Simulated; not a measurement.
# AlO (oxoaluminum) at U-r2SCAN0/6-31G

Aim: the vertical doublet–quartet gap of AlO (oxoaluminum) at U-r2SCAN0/6-31G, from 2 runs. 

Program for the calculation: unnamed code.

48 further runs of the same task are left out: 2 that didn't finish, 46 set aside as unsound or not needed.

**Experimental background.**

Q: How long is the bond?
A: A compiled value for the doublet Σ ground state is 1.6176 Å [4].

Q: What is known of its rotation and vibration?
A: For ²⁷Al¹⁶O in its ²Σ⁺ ground state, the compiled equilibrium rotational constant B_e is 0.6413856 cm⁻¹ [5]. The harmonic wavenumber ω_e is given as 979.49 cm⁻¹ [5] and 979.2 cm⁻¹ [1]. Both are harmonic constants, to be set beside a harmonic calculation; anharmonicity puts the observed fundamental lower by roughly 14 cm⁻¹.

Q: How strong is the bond?
A: Compiled spectroscopic data give D₀ = 4.23 × 10⁴ cm⁻¹, counted from the ground vibrational state [1]; this is about 5.2 eV. Two older compiled values lie on either side, at 106 kcal/mol (about 4.6 eV) [2] and 5.98 eV [3]. The first is preferred, since later determinations fall near 5.3 eV and the older two miss them widely.

Q: What separates D₀ from a calculated well depth?
A: Zero-point energy makes the well depth larger than D₀ by about 0.06 eV. A calculation without spin-orbit coupling adds roughly 0.02 eV more, because it misses the lowering of the separated atoms.

Q: What is the enthalpy of formation?
A: Compiled values for the gas are 91.2 kJ/mol [6] and 83.68 kJ/mol [7]. Both are old, and later evaluations are lower, near 67 kJ/mol.

Sources

[1] a printed reference work, on spectroscopic constants of ground-state diatomic molecules
[2] a printed reference work, on flame atomization and dissociation of metal compounds
[3] a printed reference work, on flame emission and atomic absorption spectrometry
[4] a printed reference work, on bond properties of heteronuclear diatomic molecules
[5] a printed reference work, on spectroscopic constants of diatomic molecules
[6] a printed reference work, on standard thermodynamic properties of inorganic substances
[7] a printed reference work, on thermochemical data of aluminium and boron compounds

The runs below aren't set against these values.

### Step 1. The molecule

AlO: 2 atoms, total charge 0, spin state doublet. As SMILES, `[O]=[Al]`. Geometry: relaxed at PBE0-D4/def2-TZVP.

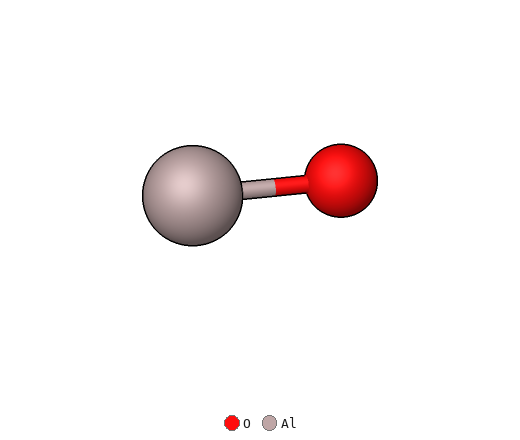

The structure, seen from a chosen angle (oxygen red, aluminium light grey).

### Step 2. The energy at U-r2SCAN0/6-31G

File run.yaml:

```yaml
crystal:
  periodic: [false, false, false]
  atoms:
    - symbol: O
      position_ang: [0.000000, -0.000000, -0.024920]
    - symbol: Al
      position_ang: [-0.000000, 0.000000, 1.594970]
basis:
  gaussian:
    orbitals: 6-31G
accuracy: high
magnetization:
  spin_polarized: true
  initial_magnetization: 1
hamiltonian:
  xc: {name: r2SCAN0}
```

On the command line:

```sh
$ dft run run.yaml --threads 1 --pin off --max-ram 3480MiB --events-out events.jsonl --progress --plain --runs-dir runs
```

What it wrote:

```text
Warning: RAYON_NUM_THREADS=1 ignored (pool sized by the plan → 1); use --threads N
Functional definition: r2SCAN0
  name "r2SCAN0"
  parameter a = 0.25
  parameter k0 = 0.174
  parameter k1 = 0.065
  parameter a1 = 4.9479
  exchange = (1 - a)*r2scan_x(k0 = k0, k1 = k1, a1 = a1) + a*exact_x
  correlation = r2scan_c
414 factors; integrals over basis functions are off by at most 2.8e-9 eV
mean field evaluation 1: about -8627.8327 eV, gradient 4.7e1 eV
mean field evaluation 2: about -8482.1274 eV, gradient 1.3e2 eV
mean field evaluation 4: about -8638.6556 eV, gradient 1.4e0 eV
mean field evaluation 8: about -8638.7286 eV, gradient 9.6e-2 eV
mean field evaluation 16: about -8638.7528 eV, gradient 3.7e-4 eV
mean field evaluation 32: about -8638.6917 eV, gradient 2.8e0 eV
mean field -8638.75282617 eV, -317.4683108047 hartree, gradient 2.0e-8 eV, S^2 0.764399; 3 other end points of the search recorded, 0 dependent functions left out
reference -8638.75283020 eV, -317.4683109529 hartree; 11, 10 occupied and 11, 12 virtual orbitals, 414 factors
Total energy: -8638.75283020 eV, -317.4683109529 hartree
```

Wall time 2.9 s (1 thread of Intel Xeon Platinum 8488C (Sapphire Rapids), shared host); peak memory 0.19 GiB.

### Step 3. The quartet, same level

File in.yaml:

```yaml
crystal:
  periodic: [false, false, false]
  atoms:
    - {symbol: O, position_ang: [0.000000, -0.000000, -0.024920]}
    - {symbol: Al, position_ang: [-0.000000, 0.000000, 1.594970]}
basis:
  gaussian:
    orbitals: 6-31G
total_charge: 0
magnetization:
  spin_polarized: true
  initial_magnetization: 3
hamiltonian:
  xc: {name: r2SCAN0}
accuracy: high
```

On the command line:

```sh
$ dft run in.yaml --threads 1 --pin off --max-ram 3480MiB --events-out events.jsonl --progress --plain --runs-dir runs
```

What it wrote, shortened:

```text
Warning: RAYON_NUM_THREADS=1 ignored (pool sized by the plan → 1); use --threads N
[... 8 set-up lines as earlier in the session ...]
414 factors; integrals over basis functions are off by at most 2.8e-9 eV
mean field evaluation 1: about -8633.7314 eV, gradient 1.8e1 eV
mean field evaluation 2: about -8630.5889 eV, gradient 3.2e1 eV
mean field evaluation 4: about -8635.2599 eV, gradient 2.9e-1 eV
mean field evaluation 8: about -8635.2907 eV, gradient 2.0e-2 eV
mean field evaluation 16: about -8635.2907 eV, gradient 3.9e-5 eV
mean field evaluation 32: about -8635.2907 eV, gradient 9.8e-8 eV
mean field -8635.29072647 eV, -317.3410809876 hartree, gradient 9.8e-8 eV, S^2 3.752429; 2 other end points of the search recorded, 0 dependent functions left out
reference -8635.29073074 eV, -317.3410811443 hartree; 12, 9 occupied and 10, 13 virtual orbitals, 414 factors
Total energy: -8635.29073074 eV, -317.3410811443 hartree
```

Run time: 3 s. Hardware: 1 thread of Intel Xeon Platinum 8488C (Sapphire Rapids), shared host; peak memory 0.19 GiB.

### Step 4. Outcome

At U-r2SCAN0/6-31G:

```
                                        quantity          value
                           doublet: total energy  -317.46831 Eh
                                   doublet: ⟨S²⟩          0.764
                           quartet: total energy  -317.34108 Eh
                                   quartet: ⟨S²⟩          3.752
vertical energy of the quartet above the doublet       3.462 eV
```

In words: At this shape the quartet lies 3.46 eV (334 kJ/mol) above the doublet.
